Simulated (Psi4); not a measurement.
# CuF (SMILES [F][Cu]), step by step, part 2 of 3

Psi4 1.11. The steps go on from the part before.

## Step 4: The doublet cation: a geometry optimisation at UMP2/def2-SVPD (density fitting, density fitting for correlation) (run 3)

calc.inp

```
memory 1600 mb

molecule mol {
  1 2
  F      0.762662    -0.273113     0.382931
  Cu    -0.754528     0.270200    -0.378846
  units angstrom
  symmetry c1
}

set {
  basis           def2-SVPD
  reference       uhf
  geom_maxiter    50
  num_frozen_docc 6
}

optimize("mp2")
```

On the command line:

```console
$ psi4 calc.inp calc.out -n 1
```

calc.out:

```text
Psi4 1.11 release

gradient() will perform analytic gradient computation.
    For method 'MP2', SCF Algorithm Type (re)set to DISK_DF.

   => Loading Basis Set <=

    Name: DEF2-SVPD
    Role: ORBITAL
    Keyword: BASIS

         ---------------------------------------------------------
                                   SCF
                              UHF Reference
                        1 Threads,   1525 MiB Core
         ---------------------------------------------------------

  ==> Geometry <==

    Molecular point group: c1
    Full point group: C_inf_v

    Geometry (in Angstrom), charge = 1, multiplicity = 2:

       Center              X                  Y                   Z               Mass
    ------------   -----------------  -----------------  -----------------  -----------------
         F            0.000000000000     0.000000000000     1.369164787948    18.998403162730
         CU          -0.000000000000    -0.000000000000    -0.413349927222    62.929597720000

  Running in c1 symmetry.

  Rotational constants: A = ************  B =      0.36357  C =      0.36357 [cm^-1]
  Rotational constants: A = ************  B =  10899.61743  C =  10899.61743 [MHz]
  Nuclear repulsion =   77.483372680987316

  Charge       = 1
  Multiplicity = 2
  Electrons    = 37
  Nalpha       = 19
  Nbeta        = 18

  ==> Algorithm <==

  SCF Algorithm Type is DISK_DF.
  DIIS enabled.
  MOM disabled.
  Fractional occupation disabled.
  Guess Type is SAD.
  Energy threshold   = 1.00e-10
  Density threshold  = 1.00e-10
  Integral threshold = 1.00e-12

  ==> Primary Basis <==

  Basis Set: DEF2-SVPD
    Blend: DEF2-SVPD
    Number of shells: 21
    Number of basis functions: 57
    Number of Cartesian functions: 64
    Spherical Harmonics?: true
    Max angular momentum: 3

   => Loading Basis Set <=

    Name: (DEF2-SVPD AUX)
    Role: JKFIT
    Keyword: DF_BASIS_SCF

  ==> Integral Setup <==

  ==> DiskDFJK: Density-Fitted J/K Matrices <==

    J tasked:                  Yes
    K tasked:                  Yes
    wK tasked:                  No
    Integrals threads:           1
    Memory [MiB]:             1144
    Algorithm:                Core
    Integral Cache:           SAVE
    Schwarz Cutoff:          1E-12
    Fitting Condition:       1E-10

   => Auxiliary Basis Set <=

  Basis Set: (DEF2-SVPD AUX)
    Blend: DEF2-UNIVERSAL-JKFIT
    Number of shells: 83
    Number of basis functions: 341
    Number of Cartesian functions: 470
    Spherical Harmonics?: true
    Max angular momentum: 6

  Minimum eigenvalue in the overlap matrix is 7.2137625589E-03.
  Reciprocal condition number of the overlap matrix is 1.9994184574E-03.
    Using symmetric orthogonalization.

  ==> Pre-Iterations <==

  SCF Guess: Superposition of Atomic Densities via on-the-fly atomic UHF (no occupation information).

   -------------------------
    Irrep   Nso     Nmo
   -------------------------
     A         57      57
   -------------------------
    Total      57      57
   -------------------------

  ==> Iterations <==

                           Total Energy        Delta E     RMS |[F,P]|

   @DF-UHF iter SAD: -1734.02922775493130   -1.73403e+03   0.00000e+00
   @DF-UHF iter   1: -1735.98857239192125   -1.95934e+00   3.58920e-02 DIIS/ADIIS
   @DF-UHF iter   2: -1704.53920216648453    3.14494e+01   9.10874e-02 DIIS/ADIIS
   @DF-UHF iter   3: -1736.94846462026044   -3.24093e+01   3.09724e-02 DIIS/ADIIS
   @DF-UHF iter   4: -1737.70790670339011   -7.59442e-01   2.20224e-03 DIIS/ADIIS
   @DF-UHF iter   5: -1737.71497685242480   -7.07015e-03   9.74563e-04 DIIS/ADIIS
   @DF-UHF iter   6: -1737.71652664983003   -1.54980e-03   4.54069e-04 DIIS/ADIIS
   @DF-UHF iter   7: -1737.71709509954349   -5.68450e-04   2.00152e-04 DIIS/ADIIS
   @DF-UHF iter   8: -1737.71733783641321   -2.42737e-04   2.18482e-04 DIIS/ADIIS
   @DF-UHF iter   9: -1737.71743193175826   -9.40953e-05   2.41720e-04 DIIS/ADIIS
   @DF-UHF iter  10: -1737.71687470223969    5.57230e-04   4.19686e-05 DIIS
   @DF-UHF iter  11: -1737.71686952414166    5.17810e-06   2.43636e-05 DIIS
   @DF-UHF iter  12: -1737.71686651629057    3.00785e-06   3.64574e-06 DIIS
   @DF-UHF iter  13: -1737.71686657916052   -6.28700e-08   1.77433e-06 DIIS
   @DF-UHF iter  14: -1737.71686657103123    8.12929e-09   3.30537e-07 DIIS
   @DF-UHF iter  15: -1737.71686657135319   -3.21961e-10   1.29756e-07 DIIS
   @DF-UHF iter  16: -1737.71686657135115    2.04636e-12   2.73633e-08 DIIS
   @DF-UHF iter  17: -1737.71686657135638   -5.22959e-12   8.25309e-09 DIIS
   @DF-UHF iter  18: -1737.71686657135615    2.27374e-13   3.27296e-09 DIIS
   @DF-UHF iter  19: -1737.71686657135638   -2.27374e-13   7.49399e-10 DIIS
   @DF-UHF iter  20: -1737.71686657135729   -9.09495e-13   2.60182e-10 DIIS
   @DF-UHF iter  21: -1737.71686657135706    2.27374e-13   1.10932e-10 DIIS
   @DF-UHF iter  22: -1737.71686657135660    4.54747e-13   5.12280e-11 DIIS
  Energy and wave function converged.

  ==> Post-Iterations <==

   @Spin Contamination Metric:   4.552734933E-02
   @S^2 Expected:                7.500000000E-01
   @S^2 Observed:                7.955273493E-01
   @S   Expected:                5.000000000E-01
   @S   Observed:                5.000000000E-01

    Orbital Energies [Eh]
    ---------------------

    Alpha Occupied:

[... 33 lines left out ...]
    Final Occupation by Irrep:
[... 11 lines left out ...]
    One-Electron Energy =               -2568.6082005086923346
[... 25 lines left out ...]
 Dipole X            :         -0.0000000            0.0000000           -0.0000000
[... 43 lines left out ...]
  DIE_IF_NOT_CONVERGED          => (empty)
[... 28 lines left out ...]
  MAX_MOGRAD_CONVERGENCE        => (empty)
[... 55 lines left out ...]
  RMS_MOGRAD_CONVERGENCE        => (empty)
[... 17 lines left out ...]
	For this residual convergence, default PCG convergence is:     1.00e-07
[... 34 lines left out ...]
	DF-SOS-MP2 Total Energy (a.u.)     : -1738.18661738098103
[... 73 lines left out ...]
	                                 ==> Convergence Check <==
[... 8 lines left out ...]
	  Convergence Criteria     1.00e-06 *    3.00e-04 *             o    1.20e-03 *             o~
[... 96 lines left out ...]
   @DF-UHF iter   1: -1737.71703082077875    1.65702e-03   1.23182e-04 DIIS/ADIIS
[... 2 lines left out ...]
   @DF-UHF iter   4: -1737.71703752105418    9.65096e-05   1.03763e-04 DIIS/ADIIS
[... 2 lines left out ...]
   @DF-UHF iter   7: -1737.71695338584345   -1.59057e-07   1.88478e-06 DIIS
[... 2 lines left out ...]
   @DF-UHF iter  10: -1737.71695341157852   -6.29825e-11   2.80896e-08 DIIS
[... 2 lines left out ...]
   @DF-UHF iter  13: -1737.71695341158238   -2.27374e-13   7.09011e-10 DIIS
[... 2 lines left out ...]
   @DF-UHF iter  16: -1737.71695341158284   -9.09495e-13   7.57949e-11 DIIS
[... 5 lines left out ...]
   @S^2 Expected:                7.500000000E-01
[... 2 lines left out ...]
   @S   Observed:                5.000000000E-01
[... 12 lines left out ...]
    Nuclear Repulsion Energy =             78.2845304060553246
[... 2 lines left out ...]
    Total Energy =                      -1737.7169534115828355
[... 25 lines left out ...]
 Dipole Z            :         -2.2343528            0.6272065           -1.6071463
[... 68 lines left out ...]
  LS_THC_WEIGHTS_TOLERANCE      => (empty)
[... 34 lines left out ...]
  PCG_CONVERGENCE               => (empty)
[... 39 lines left out ...]
	Warning: cc_lambda option is changed to TRUE
[... 34 lines left out ...]
	DF-SCS-MP2 Total Energy (a.u.)     : -1738.21344915980012
[... 3 lines left out ...]
	DF-MP2 Total Energy (a.u.)         : -1738.26710183978571
[... 77 lines left out ...]
	   Step    Total Energy     Delta E     Max Force     RMS Force      Max Disp      RMS Disp
[... 66 lines left out ...]
   @DF-UHF iter   0: -1737.71672789339027   -1.73772e+03   3.19444e-04
[... 2 lines left out ...]
   @DF-UHF iter   3: -1737.71697619509382   -3.22421e-06   3.07535e-05 DIIS
[... 2 lines left out ...]
   @DF-UHF iter   6: -1737.71696561630256    2.13319e-07   1.46092e-06 DIIS
[... 2 lines left out ...]
   @DF-UHF iter   9: -1737.71696562631587   -7.86713e-11   2.12404e-08 DIIS
[... 2 lines left out ...]
   @DF-UHF iter  12: -1737.71696562631678    4.54747e-13   4.78751e-10 DIIS
[... 2 lines left out ...]
   @DF-UHF iter  15: -1737.71696562631814    0.00000e+00   7.68011e-11 DIIS
[... 5 lines left out ...]
   @S^2 Expected:                7.500000000E-01
[... 2 lines left out ...]
   @S   Observed:                5.000000000E-01
[... 50 lines left out ...]
    Nuclear Repulsion Energy =             78.0940377874289453
[... 2 lines left out ...]
    Total Energy =                      -1737.7169656263181423
[... 25 lines left out ...]
 Dipole Z            :         -2.2533635            0.6287365           -1.6246270
[... 68 lines left out ...]
  LS_THC_WEIGHTS_TOLERANCE      => (empty)
[... 34 lines left out ...]
  PCG_CONVERGENCE               => (empty)
[... 21 lines left out ...]
  RESTRICTED_UOCC               => (empty)
  RMS_MOGRAD_CONVERGENCE        => (empty)
  R_CONVERGENCE                 => (empty)
  SCF_TYPE                      => DISK_DF         !
  SCREENING                     => (empty)
  SCS_TYPE                      => (empty)
  SOCC                          => (empty)
  SOS_TYPE                      => (empty)
  TRIPLES_IABC_TYPE             => (empty)
  WFN                           => (empty)
  WFN_TYPE                      => DF-OMP2         !
  WRITER_FILE_LABEL             => (empty)
  ZORA_BASIS_TOLERANCE          => (empty)
  ZORA_NR_DEBUG                 => (empty)
  ZORA_PRUNING_SCHEME           => (empty)
  ZORA_RADIAL_POINTS            => (empty)
  ZORA_SPHERICAL_POINTS         => (empty)

	Warning: cc_lambda option is changed to TRUE
	For this residual convergence, default PCG convergence is:     1.00e-07
	For this energy convergence, default residual convergence is:     3.16e-07

 ==============================================================================
 ==============================================================================
 ==============================================================================

                       DF-MP2

 ==============================================================================
 ==============================================================================
 ==============================================================================

	MO spaces...

	 FC   AOCC   BOCC  AVIR   BVIR   FV
	------------------------------------------
	  6    13    12    38     39     0
	Reading DF integrals from disk ...
	Number of basis functions in the DF-HF basis: 341
	Number of basis functions in the DF-CC basis: 216

	Minimum required memory for amplitudes:      5.59 MB

	Computing DF-MP2 energy using SCF MOs (Canonical DF-MP2)...
	=======================================================================
	Nuclear Repulsion Energy (a.u.)    :    78.09403778742895
	DF-HF Energy (a.u.)                : -1737.71696562631814
	REF Energy (a.u.)                  : -1737.71696562631814
	Alpha-Alpha Contribution (a.u.)    :    -0.08432399858597
	Alpha-Beta Contribution (a.u.)     :    -0.36130266254784
	Beta-Beta Contribution (a.u.)      :    -0.10452071464437
	Scaled_SS Correlation Energy (a.u.):    -0.06294823774344
	Scaled_OS Correlation Energy (a.u.):    -0.43356319505741
	DF-SCS-MP2 Total Energy (a.u.)     : -1738.21347705911899
	DF-SOS-MP2 Total Energy (a.u.)     : -1738.18665908763023
	DF-SCS(N)-MP2 Total Energy (a.u.)  : -1738.04933232160352
	DF-MP2 Correlation Energy (a.u.)   :    -0.55014737577818
	DF-MP2 Total Energy (a.u.)         : -1738.26711300209627
	=======================================================================

	Computing unrelaxed response density matrices...

	Forming independent-pairs...
	Number of alpha independent-pairs:722
	Number of beta independent-pairs :702
	Computing the generalized Fock matrix (GFM)...
	Computing the orbital gradient...
	Forming effective orbital gradient...
	Solving orbital Z-vector equations...

	            PCG Solver
	   ------------------------------
	Iter     RMS Z Vector        RMS Residual
	----    ---------------    ---------------
	  1         1.15e-03         1.96e-03
	  2         1.39e-03         1.13e-03
	  3         4.21e-04         5.24e-04
[... 8 lines of this table left out ...]
	 12         5.39e-08         3.50e-08

	Computing the relaxed PDMs and GFM...

	total time  =          1 seconds =       0.02 minutes

	Forming Gamma^tilde...
	Backtransforming OPDM, TPDM, and GFM to the AO basis...

	total time  =          0 seconds =       0.00 minutes
    Molecular point group: c1
    Full point group: C_inf_v

    Geometry (in Bohr), charge = 1, multiplicity = 2:

       Center              X                  Y                   Z
    ------------   -----------------  -----------------  -----------------
         F            0.000000000000     0.000000000000     2.567114423298
         CU          -0.000000000000    -0.000000000000    -0.775010115203

  -Total gradient:
     Atom            X                  Y                   Z
    ------   -----------------  -----------------  -----------------
       1       -0.000000002182    -0.000000000145     0.000171190413
       2        0.000000002182     0.000000000145    -0.000171190410

    			-----------------------------------------

    			 OPTKING 3.0: for geometry optimizations

    			        with contributions from

    			-----------------------------------------

	                            ===> Fragment 1 <==

	 Z (Atomic Numbers)          Masses                          Geom
	       9.000000            18.998403          0.00000000  0.00000000  2.56711442
	      29.000000            62.929598         -0.00000000 -0.00000000 -0.77501012

	 - Coordinate -           - BOHR/RAD -       - ANG/DEG -
	 R(1,2)           =         3.342125           1.768576

	        --- Internal Coordinate Step in ANG or DEG, aJ/ANG or AJ/DEG ---
	-------------------------------------------------------------------------------
	           Coordinate      Previous         Force          Change          New
	           ----------      --------        ------          ------        ------
	               R(1,2)       1.76858       -0.00141       -0.00026       1.76832
	-------------------------------------------------------------------------------

	                                 ==> Convergence Check <==

	Measures of convergence in internal coordinates in au.

	Criteria marked as inactive (o), active & met (*), and active & unmet ( ).

	----------------------------------------------------------------------------------------------
	   Step    Total Energy     Delta E     Max Force     RMS Force      Max Disp      RMS Disp
	----------------------------------------------------------------------------------------------
	  Convergence Criteria     1.00e-06 *    3.00e-04 *             o    1.20e-03 *             o
	----------------------------------------------------------------------------------------------
	     3   -1738.26711300   -1.12e-05      1.71e-04 *    1.71e-04 o    4.83e-04 *    4.83e-04 o  ~
	----------------------------------------------------------------------------------------------

Next Geometry in Ang
	Fragment 1 (Ang)

	    F   0.0000000000   0.0000000000   1.3583306464
	   Cu  -0.0000000000  -0.0000000000  -0.4099898874

    Final optimized geometry and variables:
    Molecular point group: c1
    Full point group: C_inf_v

    Geometry (in Angstrom), charge = 1, multiplicity = 2:

    F            0.000000000000     0.000000000000     1.358458449991
    CU          -0.000000000000    -0.000000000000    -0.410117691004

    Psi4 run time: 0:00:09.33

[set-up sections that repeat, and orbital energies of the middle runs, are left out above]
```

The script printed:

```text
Optimizer: Optimization complete!
```

Wall time 11 s (1 thread of Intel Xeon Platinum 8259CL at 2.50GHz (Skylake/Cascade Lake), shared host); peak memory 0.67 GiB.

The path in brief:

```
step  energy from the first frame kept (eV)  largest force (eV/Å)
   0                                 0.0000                0.4888
   1                                -0.0032                0.1509
   2                                -0.0035                0.0088
```

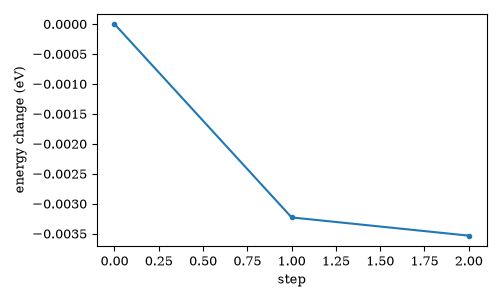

Energy along the run.

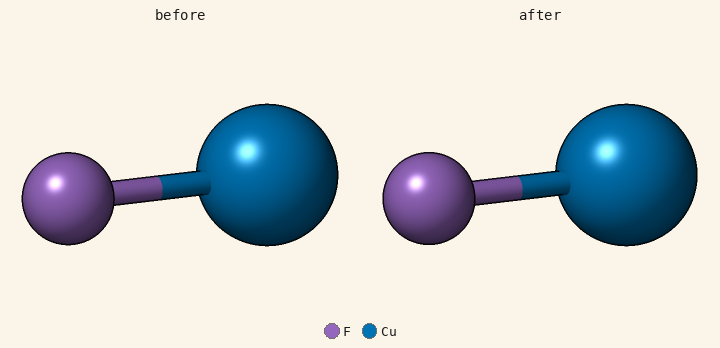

Before and after, at one scale.

After the run. Bond lengths: F1–Cu2 1.769 Å.

## Step 5: The doublet anion: a single-point energy at UMP2/def2-SVPD (density fitting, density fitting for correlation) (run 4)

input.dat

```
memory 1.6 GB

molecule mol {
  -1 2
  F
  Cu 1 R2

  R2 = 1.782515
  symmetry c1
}

set basis def2-SVPD
set reference uhf
set num_frozen_docc 6

energy_value, wavefunction = energy("mp2", return_wfn=True)
print_variables()
```

On the command line:

```console
$ psi4 input.dat output.dat -n 1
```

output.dat (excerpt; [...] marks lines left out):

```text
[...]
  Running in c1 symmetry.
[...]
  Nuclear repulsion =   77.483360299840385
[...]
  Multiplicity = 2
[...]
  Nalpha       = 20
  Nbeta        = 19
[...]
    Number of basis functions: 57
[...]
   @DF-UHF iter   1: -1736.24355209088958   -2.21432e+00   3.53063e-02 ADIIS/DIIS
[...]
   @DF-UHF iter  17: -1738.09041065713382   -2.50111e-12   6.61118e-09 DIIS
[...]
   @S^2 Observed:                7.544925223E-01
[...]
  @DF-UHF Final Energy: -1738.09041065713382
   => Energetics <=
    Nuclear Repulsion Energy =             77.4833602998403848
    One-Electron Energy =               -2593.2688988940935815
    Two-Electron Energy =                 777.6951279371191958
    Total Energy =                      -1738.0904106571338161
  UHF NO Occupations:
  HONO-2 :   18  A 1.9994677
  HONO-1 :   19  A 1.9989050
[...]
```

Run time: 2.5 s. Hardware: 1 thread of Intel Xeon Platinum 8259CL at 2.50GHz (Skylake/Cascade Lake), shared host; peak memory 0.21 GiB.

(Continued in part 3 of 3.)
